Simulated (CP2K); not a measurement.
# PBE/DZVP-MOLOPT-SR-GTH (core potential) run of AlCl3 (aluminium trichloride (monomer))

What is the vertical singlet–triplet gap of AlCl3 (aluminium trichloride (monomer)) at PBE/DZVP-MOLOPT-SR-GTH (core potential)? 

Program for the calculation: CP2K 2026.2.

2 further runs of the same task are left out: 2 set aside as unsound or not needed.

**What is known from experiment.**

The AlCl₃ monomer is a planar molecule of D₃h symmetry, in which three equivalent polar Al–Cl bonds surround an aluminium atom that is short of an electron pair and therefore readily forms the chlorine-bridged dimer Al₂Cl₆.

For the length of these bonds, one reference work gives 2.063 Å from gas electron diffraction [5] and another gives 206.8 pm (2.068 Å) [4], a difference of 0.005 Å. The electron-diffraction distance is averaged over thermal vibration and so exceeds the equilibrium distance of a static calculation, by roughly 0.01 Å.

The valence orbitals appear in the gas-phase photoelectron spectrum, for which a reference work lists six bands. The first four, at 12.01, 12.47, 12.73 and 13.33 eV, are assigned to chlorine π orbitals, and the last two, at 14.04 and 15.97 eV, to σ-bonding orbitals [3]. This count matches the symmetry: in D₃h the six chlorine π orbitals form four levels, two of them doubly degenerate, and the three σ-bonding orbitals form two levels, one of them doubly degenerate. The π bands span 1.32 eV, and the two σ bands lie 1.93 eV apart.

The enthalpy of formation of the gaseous monomer from the elements is given in compilations as −584.50 kJ/mol [1] and −583.2 kJ/mol [2], which differ by 1.3 kJ/mol. Both refer to one mole of AlCl₃ units as separate molecules, so the energy released on dimerisation is not included.

Sources

[1] a printed reference work, on thermochemical data of aluminium and boron compounds
[2] a printed reference work, on standard thermodynamic data of inorganic compounds
[3] a printed reference work, on photoelectron spectra of gaseous metal halides and oxides
[4] a printed reference work, on bond lengths and angles of period 3 molecules
[5] a printed reference work, on gas-phase structures of small inorganic molecules

The runs below aren't set against these values.

**1. Starting point**

AlCl3: 4 atoms, total charge 0, spin state singlet. SMILES: `Cl[Al](Cl)Cl`. Geometry: relaxed at PBE0-D4/def2-TZVP.

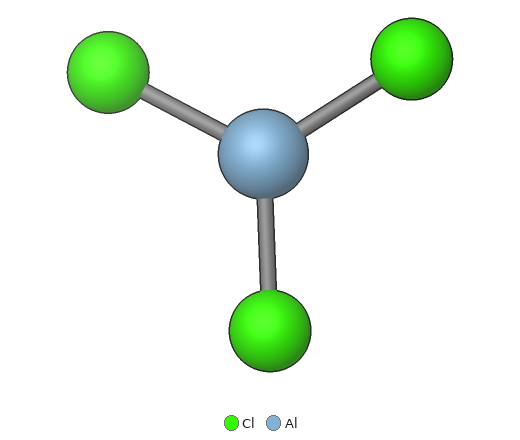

The structure, seen from a chosen angle (chlorine green, aluminium light blue).

**2. The energy at PBE/DZVP-MOLOPT-SR-GTH (core potential)**

mol.inp reads:

```
&GLOBAL
  PROJECT mol
  RUN_TYPE ENERGY
  PRINT_LEVEL MEDIUM
&END
&FORCE_EVAL
  METHOD QS
  &DFT
    BASIS_SET_FILE_NAME BASIS_MOLOPT
    POTENTIAL_FILE_NAME GTH_POTENTIALS
    CHARGE 0
    MULTIPLICITY 1
    # Quickstep
    &QS
      METHOD GPW
      EPS_DEFAULT 1.0E-10
    &END
    # real-space grids
    &MGRID
      CUTOFF 400
      REL_CUTOFF 50
      NGRIDS 4
    &END
    # cluster boundary conditions
    &POISSON
      PERIODIC NONE
      POISSON_SOLVER MULTIPOLE
    &END
    &SCF
      SCF_GUESS ATOMIC
      EPS_SCF 1.0E-06
      MAX_SCF 80
      ADDED_MOS 3
      &DIAGONALIZATION
        ALGORITHM STANDARD
      &END
      &MIXING
        METHOD PULAY_MIXING
        ALPHA 0.4
        NBUFFER 4
      &END
    &END
    # exchange and correlation
    &XC
      &XC_FUNCTIONAL PBE
      &END
    &END
    # extra output
    &PRINT
      &MOMENTS
        PERIODIC F
        REFERENCE COM
        MAX_MOMENT 1
      &END
      &MO ON
        ENERGIES T
        OCCUPATION_NUMBERS T
        NDIGITS 6
        &EACH
          QS_SCF 0
        &END
        ADD_LAST NUMERIC
      &END
      &HIRSHFELD OFF
      &END
    &END
  &END
  # structure
  &SUBSYS
    &CELL
      ABC [angstrom] 9.9 9.3 10.3
      PERIODIC NONE
    &END
    &COORD
      Cl    -1.135050    -0.108440     1.726210
      Al     0.000010     0.000000    -0.000020
      Cl     1.741960    -1.104030    -0.163630
      Cl    -0.606920     1.212480    -1.562570
    &END
    &TOPOLOGY
      &CENTER_COORDINATES
      &END
    &END
    &KIND Cl
      BASIS_SET DZVP-MOLOPT-SR-GTH-q7
      POTENTIAL GTH-PBE-q7
    &END
    &KIND Al
      BASIS_SET DZVP-MOLOPT-SR-GTH-q3
      POTENTIAL GTH-PBE-q3
    &END
  &END
&END
```

Run with:

```
$ OMP_NUM_THREADS=1 cp2k.psmp -i mol.inp > mol.out 2>&1
```

Standard output:

```text
CP2K| version string:                                       CP2K version 2026.2
[...]
 GLOBAL| Method name                                                        CP2K
[...]
 GLOBAL| Run type                                                         ENERGY
[...]
 DFT| Spin restricted Kohn-Sham (RKS) calculation                            RKS
 DFT| Multiplicity                                                             1
[...]
 DFT| Charge                                                                   0
[...]
 FUNCTIONAL| PBE:
 QS| Method:                                                                 GPW
[...]
 QS| Density cutoff [a.u.]:                                                200.0
[...]
 QS| Relative density cutoff [a.u.]:                                        25.0
[...]
                             - Atoms:                                          4
[...]
                             - Spherical basis functions:                     52
[...]
 Number of electrons:                                                         24
[...]
     1 NoMix/Diag. 0.40E+00    0.9     1.30455706       -47.0862515809 -4.71E+01
[...]
    15 Pulay/Diag. 0.40E+00    1.0     0.00000071       -47.1701509353 -3.57E-07
  *** SCF run converged in    15 steps ***
[...]
  Overlap energy of the core charge distribution:               0.00000000216758
  Self energy of the core charge distribution:               -106.78319922757535
  Core Hamiltonian energy:                                     24.47638806047194
  Hartree energy:                                              44.69474854990665
  Exchange-correlation energy:                                 -9.55808832030003
  Total energy:                                               -47.17015093532920
[...]
                     Mulliken Population Analysis
 #  Atom  Element  Kind  Atomic population                           Net charge
       1     Cl       1          7.214226                             -0.214226
       2     Al       2          2.357191                              0.642809
       3     Cl       1          7.213988                             -0.213988
       4     Cl       1          7.214595                             -0.214595
 # Total charge                             24.000000                 -0.000000
[...]
  Dipole moment [Debye]
    X=  0.6893015E-02 Y= -0.4056080E-02 Z= -0.9035018E-03  Total=      0.0080487
 ENERGY| Total FORCE_EVAL ( QS ) energy [hartree]            -47.170150935329204
[...]
```

Run time: 15 s. Hardware: 1 thread of Arm Neoverse V2, shared host; peak memory 1 GiB.

**3. The triplet**

run.inp reads:

```
&GLOBAL
 PROJECT run
 RUN_TYPE ENERGY
 PRINT_LEVEL MEDIUM
&END GLOBAL
&FORCE_EVAL
 METHOD QUICKSTEP
 &DFT
  BASIS_SET_FILE_NAME BASIS_MOLOPT
  POTENTIAL_FILE_NAME GTH_POTENTIALS
  CHARGE 0
  MULTIPLICITY 3
  LSD T
  &QS
   METHOD GPW
   EPS_DEFAULT 1.0E-10
  &END QS
  &MGRID
   CUTOFF 400
   REL_CUTOFF 50
   NGRIDS 4
  &END MGRID
  &POISSON
   PERIODIC NONE
   POISSON_SOLVER MULTIPOLE
  &END POISSON
  &SCF
   SCF_GUESS ATOMIC
   EPS_SCF 1.0E-05
   MAX_SCF 40
   &OT ON
    MINIMIZER DIIS
    PRECONDITIONER FULL_ALL
   &END OT
   &OUTER_SCF
    EPS_SCF 1.0E-05
    MAX_SCF 2
   &END OUTER_SCF
  &END SCF
  &XC
   &XC_FUNCTIONAL PBE
   &END XC_FUNCTIONAL
  &END XC
  &PRINT
   &MOMENTS
    PERIODIC F
    REFERENCE COM
    MAX_MOMENT 1
   &END MOMENTS
   &MO_CUBES
    NLUMO 2
    NHOMO -1
    WRITE_CUBE F
   &END MO_CUBES
   &HIRSHFELD OFF
   &END HIRSHFELD
  &END PRINT
 &END DFT
 &SUBSYS
  &CELL
   ABC [angstrom] 9.9 9.3 10.3
   PERIODIC NONE
  &END CELL
  &COORD
   Cl    -1.135050    -0.108440     1.726210
   Al     0.000010     0.000000    -0.000020
   Cl     1.741960    -1.104030    -0.163630
   Cl    -0.606920     1.212480    -1.562570
  &END COORD
  &TOPOLOGY
   &CENTER_COORDINATES
   &END CENTER_COORDINATES
  &END TOPOLOGY
  &KIND Cl
   BASIS_SET DZVP-MOLOPT-SR-GTH-q7
   POTENTIAL GTH-PBE-q7
  &END KIND
  &KIND Al
   BASIS_SET DZVP-MOLOPT-SR-GTH-q3
   POTENTIAL GTH-PBE-q3
  &END KIND
 &END SUBSYS
&END FORCE_EVAL
```

Run with:

```
$ OMP_NUM_THREADS=1 cp2k.psmp -i run.inp > run.out 2>&1
```

Standard output:

```text
CP2K| version string:                                       CP2K version 2026.2
[...]
 GLOBAL| Method name                                                        CP2K
[...]
 GLOBAL| Run type                                                         ENERGY
[...]
 DFT| Spin unrestricted (spin-polarized) Kohn-Sham calculation               UKS
 DFT| Multiplicity                                                             3
[...]
 DFT| Charge                                                                   0
[...]
 FUNCTIONAL| PBE:
 QS| Method:                                                                 GPW
[...]
 QS| Density cutoff [a.u.]:                                                200.0
[...]
 QS| Relative density cutoff [a.u.]:                                        25.0
[...]
                             - Atoms:                                          4
[...]
                             - Spherical basis functions:                     52
[...]
 Number of electrons:                                                         13
[...]
     1 OT DIIS     0.15E+00    1.4     0.07116008       -45.9600995179 -4.60E+01
[...]
     3 OT DIIS     0.15E+00    1.5     0.00000469       -46.9630045016 -4.43E-08
  *** SCF run converged in     3 steps ***
[...]
  Overlap energy of the core charge distribution:               0.00000000216758
  Self energy of the core charge distribution:               -106.78319922757535
  Core Hamiltonian energy:                                     24.69151697682496
  Hartree energy:                                              44.63849599714138
  Exchange-correlation energy:                                 -9.50981825015544
  Total energy:                                               -46.96300450159686
[...]
                     Mulliken Population Analysis
 #  Atom  Element  Kind  Atomic population (alpha,beta) Net charge  Spin moment
       1     Cl       1         3.697012     3.337147    -0.034159     0.359865
       2     Al       2         1.908870     0.990505     0.100625     0.918365
       3     Cl       1         3.697083     3.335798    -0.032881     0.361285
       4     Cl       1         3.697035     3.336550    -0.033585     0.360485
 # Total charge and spin       13.000000    11.000000     0.000000     2.000000
[...]
  Dipole moment [Debye]
    X=  0.8587471E-02 Y= -0.7341133E-02 Z= -0.8256217E-02  Total=      0.0139929
[...]
 HOMO - LUMO gap [eV] :    0.394807
 ENERGY| Total FORCE_EVAL ( QS ) energy [hartree]            -46.963004501596856
[...]
```

Run time: 68 s. Hardware: 1 thread of Arm Neoverse V2, shared host; peak memory 0.95 GiB.

**4. Results**

Level: PBE/DZVP-MOLOPT-SR-GTH (core potential).

| quantity | value |
| --- | --- |
| singlet: total energy | -47.17015 Eh |
| singlet: dipole moment | 0.01 D |
| singlet: HOMO energy | -7.78 eV |
| singlet: LUMO energy | -2.01 eV |
| singlet: HOMO–LUMO gap | 5.77 eV |
| triplet: total energy | -46.96300 Eh |
| triplet: dipole moment | 0.01 D |
| triplet: HOMO energy (highest over α and β) | -2.33 eV |
| triplet: ⟨S²⟩ | 2.005 |
| vertical energy of the triplet above the singlet | 5.637 eV |

At this shape the triplet lies 5.64 eV (544 kJ/mol) above the singlet.
